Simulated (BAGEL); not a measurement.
**B3LYP/cc-pVDZ (density fitting with qzvpp-jkfit) run of SiCl4 (silicon tetrachloride)**

Aim: the energy change on altering one bond length of SiCl4 (silicon tetrachloride) at B3LYP/cc-pVDZ (density fitting with qzvpp-jkfit), from 2 runs. 

The results are computed with BAGEL 1.2.2.

7 further runs of the same task are left out: 4 that didn't finish, 3 set aside as unsound or not needed. Runs told in other sessions of the task aren't counted.

**What is known from experiment.**

Silicon tetrachloride is a tetrahedral molecule, described here mainly in the gas phase by values compiled in reference works, which serve for orientation rather than as fine tests. The Si–Cl bond length is 202.0 pm [5].

Photoelectron spectroscopy of the valence shell gives an adiabatic ionisation energy of 11.79 ± 0.01 eV for the 1t₁ orbital [1]. The vertical value for the same orbital is 12.12 ± 0.02 eV [1], which is 0.33 eV higher, so the two should not be interchanged in a comparison. Further vertical energies include 13.03 ± 0.03 eV for 3t₂, 15.27 ± 0.01 eV for 2t₂ and 18.10 ± 0.02 eV for 2a₁ [1].

In the core region, the Si 2p binding energy of the gas is 110.3 eV, also from photoelectron spectroscopy [7]. Spin–orbit coupling, absent from a scalar-relativistic calculation, places 2p₃/₂ roughly 0.2 eV below the weighted mean of the Si 2p level and 2p₁/₂ roughly 0.4 eV above it.

The compiled vibrational frequencies, which probably come from Raman spectra of the liquid, are 150 cm⁻¹ for the doubly degenerate bend, 221 cm⁻¹ for the triply degenerate bend and 424 cm⁻¹ for the symmetric stretch [8]. For the triply degenerate stretch the same compilation gives 608 cm⁻¹ [8], an older value that is low beside the usual gas-phase one near 620 cm⁻¹.

The enthalpy of formation of the gas from the elements is tabulated as −657.0 kJ/mol [2] and as −662.75 kJ/mol [3], a difference of 5.75 kJ/mol. An older compiled value at 298.15 K, −150 ± 1 kcal/mol [4], is about 30 to 35 kJ/mol less negative than these, well outside its stated uncertainty, and is doubtful.

The tabulated mean Si–Cl bond energy is 381 kJ/mol [6], which is low beside the mean of roughly 400 kJ/mol that follows from the first two formation enthalpies above. It is also well below the energy needed to remove the first chlorine atom from SiCl₄ and is not to be compared with a calculated first dissociation energy.

Sources

[1] a printed reference work, on photoelectron ionization energies of small inorganic molecules
[2] a printed reference work, on standard thermodynamic data of inorganic and organic substances
[3] a printed reference work, on thermochemical and exergy tables of inorganic chemicals
[4] a printed reference work, on thermodynamic tables of gaseous halides and elements
[5] a printed reference work, on bond lengths and angles of period 3 molecules
[6] a printed reference work, on properties and production of silicon halides
[7] a printed reference work, on core-level binding energies from photoelectron spectroscopy
[8] a printed reference work, on molecular constants of gaseous chlorine compounds

This is context; the session makes no direct comparison.

**1. The system as given**

The species is SiCl4 (5 atoms), meant as a singlet with charge 0. As SMILES, `Cl[Si](Cl)(Cl)Cl`. The coordinates come from a PBE0-D4/def2-TZVP relaxation.

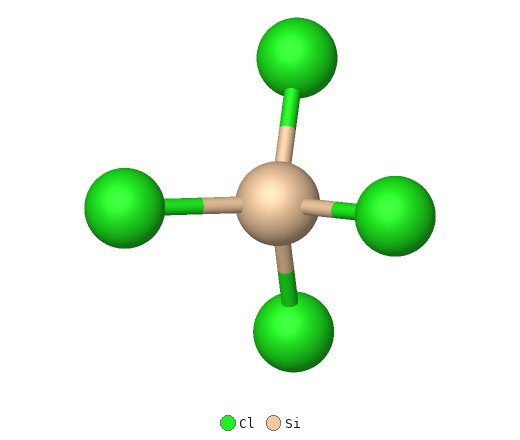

The structure, seen from a chosen angle (chlorine green, silicon light orange).

**2. A single-point energy at B3LYP/cc-pVDZ (density fitting with qzvpp-jkfit)**

job.json reads:

```json
{ "bagel": [

{
  "title": "molecule",
  "basis": "cc-pvdz.json",
  "df_basis": "qzvpp-jkfit",
  "angstrom": true,
  "geometry": [
    { "atom": "Cl", "xyz": [   -0.962600,   -0.087600,    1.762300 ] },
    { "atom": "Si", "xyz": [    0.010000,   -0.014700,   -0.008300 ] },
    { "atom": "Cl", "xyz": [    1.655400,   -1.185900,    0.078100 ] },
    { "atom": "Cl", "xyz": [   -1.212100,   -0.676900,   -1.476100 ] },
    { "atom": "Cl", "xyz": [    0.559300,    1.891400,   -0.397500 ] }
  ]
},
{
  "title": "ks",
  "xc_func": "b3lyp"
},
{
  "title": "print",
  "file": "orbitals.molden",
  "orbitals": true
}

]}
```

The basis set cc-pVDZ is read from a file made from the Basis Set Exchange's data (not shown).

Command:

```sh
BAGEL_NUM_THREADS=1 BAGEL job.json > job.out
```

Log:

```text
* using 1 threads per process

  ===============================================================
  ===============================================================

  *** Geometry ***

  { "atom" : "Cl", "xyz" : [     -1.819050,     -0.165540,      3.330264 ] },
  { "atom" : "Si", "xyz" : [      0.018897,     -0.027779,     -0.015685 ] },
  { "atom" : "Cl", "xyz" : [      3.128253,     -2.241026,      0.147588 ] },
  { "atom" : "Cl", "xyz" : [     -2.290537,     -1.279156,     -2.789425 ] },
  { "atom" : "Cl", "xyz" : [      1.056924,      3.574228,     -0.751166 ] },

  Number of auxiliary basis functions:      640

  Since a DF basis is specified, we compute 2- and 3-index integrals:
    o Being stored without compression. Storage requirement is 0.041 GB

  Number of basis functions:       90
  Number of electrons      :       82

    * METHOD: MOLECULE                             0.67

  *** Kohn-Sham DFT ***

    * Removing 10237 points whose weight is below 1.00e-10
    * Grid points: 64293

  === Nuclear Repulsion ===
   527.1779773594

       - DIIS with orbital gradients will be used.

  === KS iteration (b3lyp / cc-pvdz.json) ===
      0      -2104.21081207          0.12230361           0.66
      1      -2110.73132468          0.10016330           0.62
      2      -2104.79270190          0.12049111           0.62
      3      -2129.56173210          0.02275496           0.62
      4      -2130.34791631          0.01339041           0.61
      5      -2130.55168024          0.00503171           0.62
      6      -2130.56354794          0.00281040           0.62
      7      -2130.57056552          0.00008621           0.62
      8      -2130.57059188          0.00001290           0.62
      9      -2130.57059213          0.00000104           0.62
     10      -2130.57059213          0.00000065           0.62
     11      -2130.57059213          0.00000004           0.62
     12      -2130.57059213          0.00000002           0.62
     13      -2130.57059213          0.00000000           0.62
    * SCF iteration converged.

    * Permanent dipole moment:
           (    0.000057,    -0.000143,    -0.000070) a.u.

    * METHOD: KS                                   9.29

    * METHOD: PRINT                                0.03

  ===============================================================
```

Run time: 10 s. Hardware: 1 thread of Arm Neoverse N1, shared host; peak memory 0.36 GiB.

**3. The distorted shape at the same level**

input.json reads:

```json
{ "bagel" : [

{
  "title" : "molecule",
  "basis" : "cc-pvdz.json",
  "df_basis" : "qzvpp-jkfit",
  "angstrom" : "true",
  "geometry" : [
    { "atom" : "Cl", "xyz" : [      -1.621766,      -2.374939,       2.229344 ] },
    { "atom" : "Si", "xyz" : [      -0.649166,      -2.302039,       0.458744 ] },
    { "atom" : "Cl", "xyz" : [       0.996234,      -3.473239,       0.545144 ] },
    { "atom" : "Cl", "xyz" : [      -1.871266,      -2.964239,      -1.009056 ] },
    { "atom" : "Cl", "xyz" : [       0.559300,       1.891400,      -0.397500 ] }
  ]
},

{
  "title" : "ks",
  "xc_func" : "b3lyp"
},

{
  "title" : "print",
  "file" : "orbitals.molden",
  "orbitals" : "true"
}

]}
```

The basis set cc-pVDZ is read from a file made from the Basis Set Exchange's data (not shown).

Command:

```sh
BAGEL_NUM_THREADS=1 BAGEL input.json > input.out
```

Log:

```text
* using 1 threads per process

  ===============================================================
  ===============================================================

  *** Geometry ***

  { "atom" : "Cl", "xyz" : [     -3.064694,     -4.487984,      4.212850 ] },
  { "atom" : "Si", "xyz" : [     -1.226746,     -4.350223,      0.866901 ] },
  { "atom" : "Cl", "xyz" : [      1.882609,     -6.563470,      1.030173 ] },
  { "atom" : "Cl", "xyz" : [     -3.536180,     -5.601600,     -1.906839 ] },
  { "atom" : "Cl", "xyz" : [      1.056924,      3.574228,     -0.751166 ] },

  Number of auxiliary basis functions:      640

  Since a DF basis is specified, we compute 2- and 3-index integrals:
    o Being stored without compression. Storage requirement is 0.041 GB

  Number of basis functions:       90
  Number of electrons      :       82

    * METHOD: MOLECULE                             0.66

  *** Kohn-Sham DFT ***

    * Removing 8461 points whose weight is below 1.00e-10
    * Grid points: 66069

  === Nuclear Repulsion ===
   438.1745395093

       - DIIS with orbital gradients will be used.

  === KS iteration (b3lyp / cc-pvdz.json) ===
      0      -2090.53350729          0.10328599           0.67
      1      -2012.27337043          0.07349600           0.63
      2      -1917.58622405          0.09694751           0.63
      3      -2110.21145975          0.05001277           0.63
      4      -2122.40137472          0.02388325           0.63
      5      -2130.05052128          0.01038368           0.63
      6      -2130.32792772          0.00359184           0.63
      7      -2129.83139193          0.00771705           0.63
      8      -2130.31803535          0.00518240           0.63
      9      -2130.29557366          0.00440792           0.63
     10      -2130.33409237          0.00442107           0.63
     11      -2130.33061506          0.00444901           0.63
     12      -2130.32571492          0.00438524           0.63
     13      -2123.17842672          0.04797115           0.63
     14      -2129.90876453          0.00961116           0.63
     15      -2130.35022960          0.00377553           0.63
     16      -2130.39268378          0.00209800           0.63
     17      -2130.31812097          0.00444725           0.63
     18      -2130.32767195          0.00415749           0.63
     19      -2130.36050643          0.00356318           0.63
     20      -2130.39698873          0.00120535           0.63
     21      -2130.39157109          0.00194221           0.63
     22      -2130.39178178          0.00197175           0.63
     23      -2130.38748780          0.00240701           0.63
     24      -2130.37411220          0.00316266           0.63
     25      -2130.39058622          0.00211448           0.63
     26      -2130.37777529          0.00291744           0.63
     27      -2130.37769282          0.00295740           0.63
     28      -2130.37178894          0.00324650           0.63
     29      -2130.37663397          0.00301049           0.63
     30      -2130.38275050          0.00274072           0.63
     31      -2130.35382120          0.00392568           0.63
     32      -2130.37030334          0.00337429           0.63
     33      -2130.39206699          0.00194480           0.63
     34      -2130.38537374          0.00271489           0.63
     35      -2130.35875287          0.00370971           0.63
     36      -2130.36814776          0.00343164           0.63
     37      -2130.37727460          0.00283950           0.63
     38      -2130.36009259          0.00369173           0.63
     39      -2130.35913619          0.00374868           0.63
     40      -2130.20883820          0.00889632           0.63
     41      -2130.39751548          0.00123470           0.63
     42      -2130.39207889          0.00208428           0.63
     43      -2130.38530099          0.00288033           0.63
     44      -2130.39487448          0.00175090           0.63
     45      -2130.40038929          0.00018232           0.63
     46      -2130.40038441          0.00018540           0.63
     47      -2130.40043954          0.00009176           0.63
     48      -2130.40045742          0.00001773           0.63
     49      -2130.40045832          0.00000546           0.62
     50      -2130.40045868          0.00000551           0.62
     51      -2130.40045895          0.00000353           0.63
     52      -2130.40045900          0.00000309           0.62
     53      -2130.40045905          0.00000382           0.62
     54      -2130.40045907          0.00000241           0.62
     55      -2130.40045907          0.00000114           0.62
     56      -2130.40045907          0.00000120           0.63
     57      -2130.40045908          0.00000028           0.63
     58      -2130.40045908          0.00000022           0.63
     59      -2130.40045908          0.00000017           0.63
     60      -2130.40045908          0.00000013           0.63
     61      -2130.40045908          0.00000008           0.63
     62      -2130.40045908          0.00000019           0.63
     63      -2130.40045908          0.00000010           0.63
     64      -2130.40045908          0.00000003           0.63
     65      -2130.40045908          0.00000001           0.63
     66      -2130.40045908          0.00000001           0.63
     67      -2130.40045908          0.00000001           0.63
    * SCF iteration converged.

    * Permanent dipole moment:
           (    0.758860,     2.633030,    -0.537715) a.u.

    * METHOD: KS                                  43.48

    * METHOD: PRINT                                0.03

  ===============================================================
```

Run time: 44 s. Hardware: 1 thread of Arm Neoverse N1, shared host; peak memory 0.37 GiB.

**4. What came out**

Level: B3LYP/cc-pVDZ (density fitting with qzvpp-jkfit).

```
                                                           quantity           value
                                          first shape: total energy  -2130.57059 Eh
                                         first shape: dipole moment          0.00 D
                                           first shape: HOMO energy        -9.15 eV
                                           first shape: LUMO energy        -0.73 eV
                                         first shape: HOMO–LUMO gap         8.41 eV
                                      distorted shape: total energy  -2130.40046 Eh
                                     distorted shape: dipole moment          7.10 D
                                       distorted shape: HOMO energy        -6.97 eV
                                       distorted shape: LUMO energy        -5.98 eV
                                     distorted shape: HOMO–LUMO gap         0.99 eV
energy change with the Si2–Cl5 bond stretched from 2.021 to 4.447 Å        4.630 eV
```

What this shows: One bond (distorted shape) is far stretched, which a spin-restricted single reference describes badly; a broken-symmetry solution may lie lower. With the Si2–Cl5 bond stretched from 2.021 to 4.447 Å the energy rises by 4.63 eV (447 kJ/mol). The first shape isn't relaxed at this level, so the change isn't measured from a minimum. A restricted reference can't describe the breaking bond well at this length.
